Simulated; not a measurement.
# One shape, several levels: PH (SMILES [PH])

Aim: a comparison of 6 runs (U-r2SCAN/3-21G, U-revPBE/3-21G, UBHLYP/cc-pVDZ, UHSE06/cc-pVDZ, UPBE/cc-pVDZ, RPA@PBE/cc-pVDZ) of PH. 

The calculation is run with an electronic-structure code.

57 further runs of the same task are left out: 57 set aside as unsound or not needed.

**What is known from experiment.**

The values here are for the free PH radical in the gas phase and its deuterated form PD, all taken from reference works. For the X ³Σ⁻ ground state, an equilibrium P–H bond length of 1.422 Å is tabulated [2]. Rotational analysis of the emission bands of ³¹P²H gives r₀ = 1.429 Å in the same state and 1.461 Å in the excited A ³Π state [3], so the bond lengthens by 0.032 Å on excitation. The r₀ values are effective lengths for the lowest vibrational level and include zero-point motion, which makes them longer than the equilibrium length by roughly 0.01 Å.

The rotational constants B₀, from the electronic emission spectrum, are 8.412 cm⁻¹ (X ³Σ⁻) and 8.025 cm⁻¹ (A ³Π) for ³¹P¹H, and 4.363 and 4.175 cm⁻¹ for the same two states of ³¹P²H [3]. Deuteration nearly halves B₀ because it almost doubles the reduced mass, while the drop from X to A in both isotopologues reflects the longer bond of the excited state. These constants also refer to the lowest vibrational level, and so lie slightly below the equilibrium constants.

The harmonic frequency ωₑ of the ground state is tabulated as 2380 cm⁻¹ [2], but this is an old value, and later measurements give about 2365 cm⁻¹. The electron affinity of the neutral radical is 1.03 eV [1].

Sources

[1] a printed reference work, on molecular dipole moments, polarizabilities and electron affinities
[2] a printed reference work, on ab initio calculations of small molecule properties
[3] a printed reference work, on spectroscopic constants of diatomic molecules

This is context; the session makes no direct comparison.

### Step 1. The molecule

PH: 2 atoms, total charge 0, spin state triplet. SMILES: `[PH]`. The H2–P1 distance was set to 3.498 Å, away from the relaxed value.

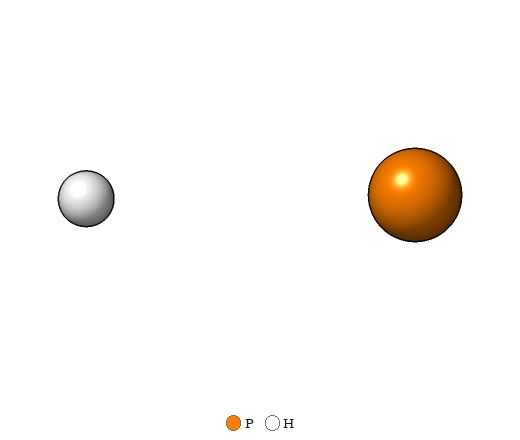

Viewed from a chosen angle; phosphorus orange, hydrogen white.

### Step 2. The energy at U-r2SCAN/3-21G (run 1)

Input file job.yaml:

```yaml
basis:
  gaussian:
    orbitals: 3-21G.json
crystal:
  periodic: [false, false, false]
  atoms:
    - {symbol: P, position_ang: [0.000000, 0.000000, -2.098630]}
    - {symbol: H, position_ang: [0.000000, 0.000000, 1.399070]}
accuracy: high
hamiltonian:
  xc: {name: r2SCAN}
magnetization:
  spin_polarized: true
  initial_magnetization: 2
```

The basis set 3-21G is read from a file made from the Basis Set Exchange's data (not shown).

On the command line:

```
$ dft run job.yaml --threads 1 --pin off --max-ram 2610MiB --events-out events.jsonl --progress --plain --runs-dir runs
```

Output:

```text
Warning: RAYON_NUM_THREADS=1 ignored (pool sized by the plan → 1); use --threads N
Functional definition: r2SCAN
  name "r2SCAN"
  parameter k0 = 0.174
  parameter k1 = 0.065
  parameter a1 = 4.9479
  exchange = r2scan_x(k0 = k0, k1 = k1, a1 = a1)
  correlation = r2scan_c
266 factors; integrals over basis functions are off by at most 2.2e-9 eV
mean field evaluation 1: about -9248.9837 eV, gradient 7.9e0 eV
mean field evaluation 2: about -9240.5050 eV, gradient 1.6e1 eV
mean field evaluation 4: about -9251.2360 eV, gradient 2.4e0 eV
mean field evaluation 8: about -9251.5042 eV, gradient 7.3e-2 eV
mean field evaluation 16: about -9251.5042 eV, gradient 1.2e-5 eV
mean field -9251.50423324 eV, -339.9865096766 hartree, gradient 5.3e-8 eV, S^2 2.965671; 0 other end points of the search recorded, 0 dependent functions left out
reference -9251.50423430 eV, -339.9865097156 hartree; 9, 7 occupied and 6, 8 virtual orbitals, 266 factors
Total energy: -9251.50423430 eV, -339.9865097156 hartree
```

Wall time 1.9 s (1 thread of Arm Neoverse V1, shared host); peak memory 0.14 GiB.

### Step 3. The energy at U-revPBE/3-21G (run 2)

Input file run.yaml:

```yaml
crystal:
  periodic: [false, false, false]
  atoms:
    - {symbol: P, position_ang: [0.000000, 0.000000, -2.098630]}
    - {symbol: H, position_ang: [0.000000, 0.000000, 1.399070]}
basis:
  gaussian: {orbitals: 3-21G.json}
magnetization: {spin_polarized: true, initial_magnetization: 2}
hamiltonian: {xc: {name: revPBE}}
accuracy: high
```

The basis set 3-21G is read from a file made from the Basis Set Exchange's data (not shown).

On the command line:

```
$ dft run run.yaml --threads 1 --pin off --max-ram 2610MiB --events-out events.jsonl --progress --plain --runs-dir runs
```

Output:

```text
Warning: RAYON_NUM_THREADS=1 ignored (pool sized by the plan → 1); use --threads N
Functional definition: revPBE
  name "revPBE"
  parameter kappa = 1.245
  parameter beta = 0.06672455060314922
  exchange = pbe_x(kappa = kappa, mu = beta*pi^2/3)
  correlation = pbe_c(beta = beta)
266 factors; integrals over basis functions are off by at most 2.2e-9 eV
mean field evaluation 1: about -9248.0915 eV, gradient 1.1e1 eV
mean field evaluation 2: about -9239.0388 eV, gradient 1.8e1 eV
mean field evaluation 4: about -9250.5807 eV, gradient 2.2e0 eV
mean field evaluation 8: about -9250.9179 eV, gradient 9.7e-2 eV
mean field evaluation 16: about -9250.9181 eV, gradient 1.4e-6 eV
mean field -9250.91808295 eV, -339.9649690509 hartree, gradient 7.9e-8 eV, S^2 2.969401; 0 other end points of the search recorded, 0 dependent functions left out
reference -9250.91808548 eV, -339.9649691439 hartree; 9, 7 occupied and 6, 8 virtual orbitals, 266 factors
Total energy: -9250.91808548 eV, -339.9649691439 hartree
```

Wall time 0.58 s (1 thread of Arm Neoverse V1, shared host).

Runs 3 to 5 aren't shown in full; the table further down has their settings and results.

### Step 4. The energy at RPA@PBE/cc-pVDZ (run 6)

Input file input.yaml:

```yaml
crystal:
  periodic: [false, false, false]
  atoms:
    - symbol: P
      position_ang: [0.000000, 0.000000, -2.098630]
    - symbol: H
      position_ang: [0.000000, 0.000000, 1.399070]
basis:
  gaussian:
    orbitals: cc-pVDZ
magnetization:
  spin_polarized: true
  initial_magnetization: 2
hamiltonian:
  xc: pbe
correlation:
  method: rpa
  frozen_orbitals: {H: 0, P: 5}
accuracy: high
```

On the command line:

```
$ dft run input.yaml --threads 1 --pin off --max-ram 2610MiB --events-out events.jsonl --progress --plain --runs-dir runs
```

Output, shortened:

```text
Warning: RAYON_NUM_THREADS=1 ignored (pool sized by the plan → 1); use --threads N
Functional definition: PBE
  name "PBE"
[...]
383 factors; integrals over basis functions are off by at most 2.9e-9 eV
[...]
mean field -9295.37585755 eV, -341.5987621328 hartree, gradient 3.0e-8 eV, S^2 2.966802; 3 other end points of the search recorded, 0 dependent functions left out
5 core orbitals not correlated: weight in the atoms' cores, before any rotation towards them, 1.000 or more for the frozen orbitals, at most 0.000 for the correlated occupied ones
reference -9284.64263747 eV, -341.2043235701 hartree; 4, 2 occupied and 14, 16 virtual orbitals, 383 factors
Total energy: -9288.46327731 eV, -341.3447294945 hartree
```

Run time: 3.9 s. Hardware: 1 thread of Arm Neoverse V1, shared host; peak memory 0.098 GiB.

### Step 5. Overview of the runs

| run | level | frozen core orbitals | energy (Eh) | ⟨S²⟩ | wall time |
| --- | --- | --- | --- | --- | --- |
| 1 | U-r2SCAN/3-21G | – | -339.986510 | 2.966 | 1.9 s |
| 2 | U-revPBE/3-21G | – | -339.964969 | 2.969 | 0.58 s |
| 3 | UBHLYP/cc-pVDZ | – | -341.765866 | 2.976 | 1.1 s |
| 4 | UHSE06/cc-pVDZ | – | -341.626714 | 2.977 | 1.3 s |
| 5 | UPBE/cc-pVDZ | – | -341.598762 | 2.967 | 0.95 s |
| 6 | RPA@PBE/cc-pVDZ | 5 | -341.344729 | 2.967 | 3.9 s |

### Step 6. Outcome

| quantity | value |
| --- | --- |
| run 6: total energy | -341.34473 Eh |
| run 6: RPA correlation energy (valence) | -140.4 mEh |
| run 6: ⟨S²⟩ of the reference determinant | 2.967 |

**Reading.** Totals of different functionals can't be ranked against each other. Spin contamination of the reference: run 4 ⟨S²⟩ = 2.98, run 3 ⟨S²⟩ = 2.98, run 2 ⟨S²⟩ = 2.97, run 6 ⟨S²⟩ = 2.97, run 5 ⟨S²⟩ = 2.97, run 1 ⟨S²⟩ = 2.97. Where it is this large, the reference is a mixture of spin states, and values that rest on it are in doubt. All runs together took 9.8 s, the longest 3.9 s.
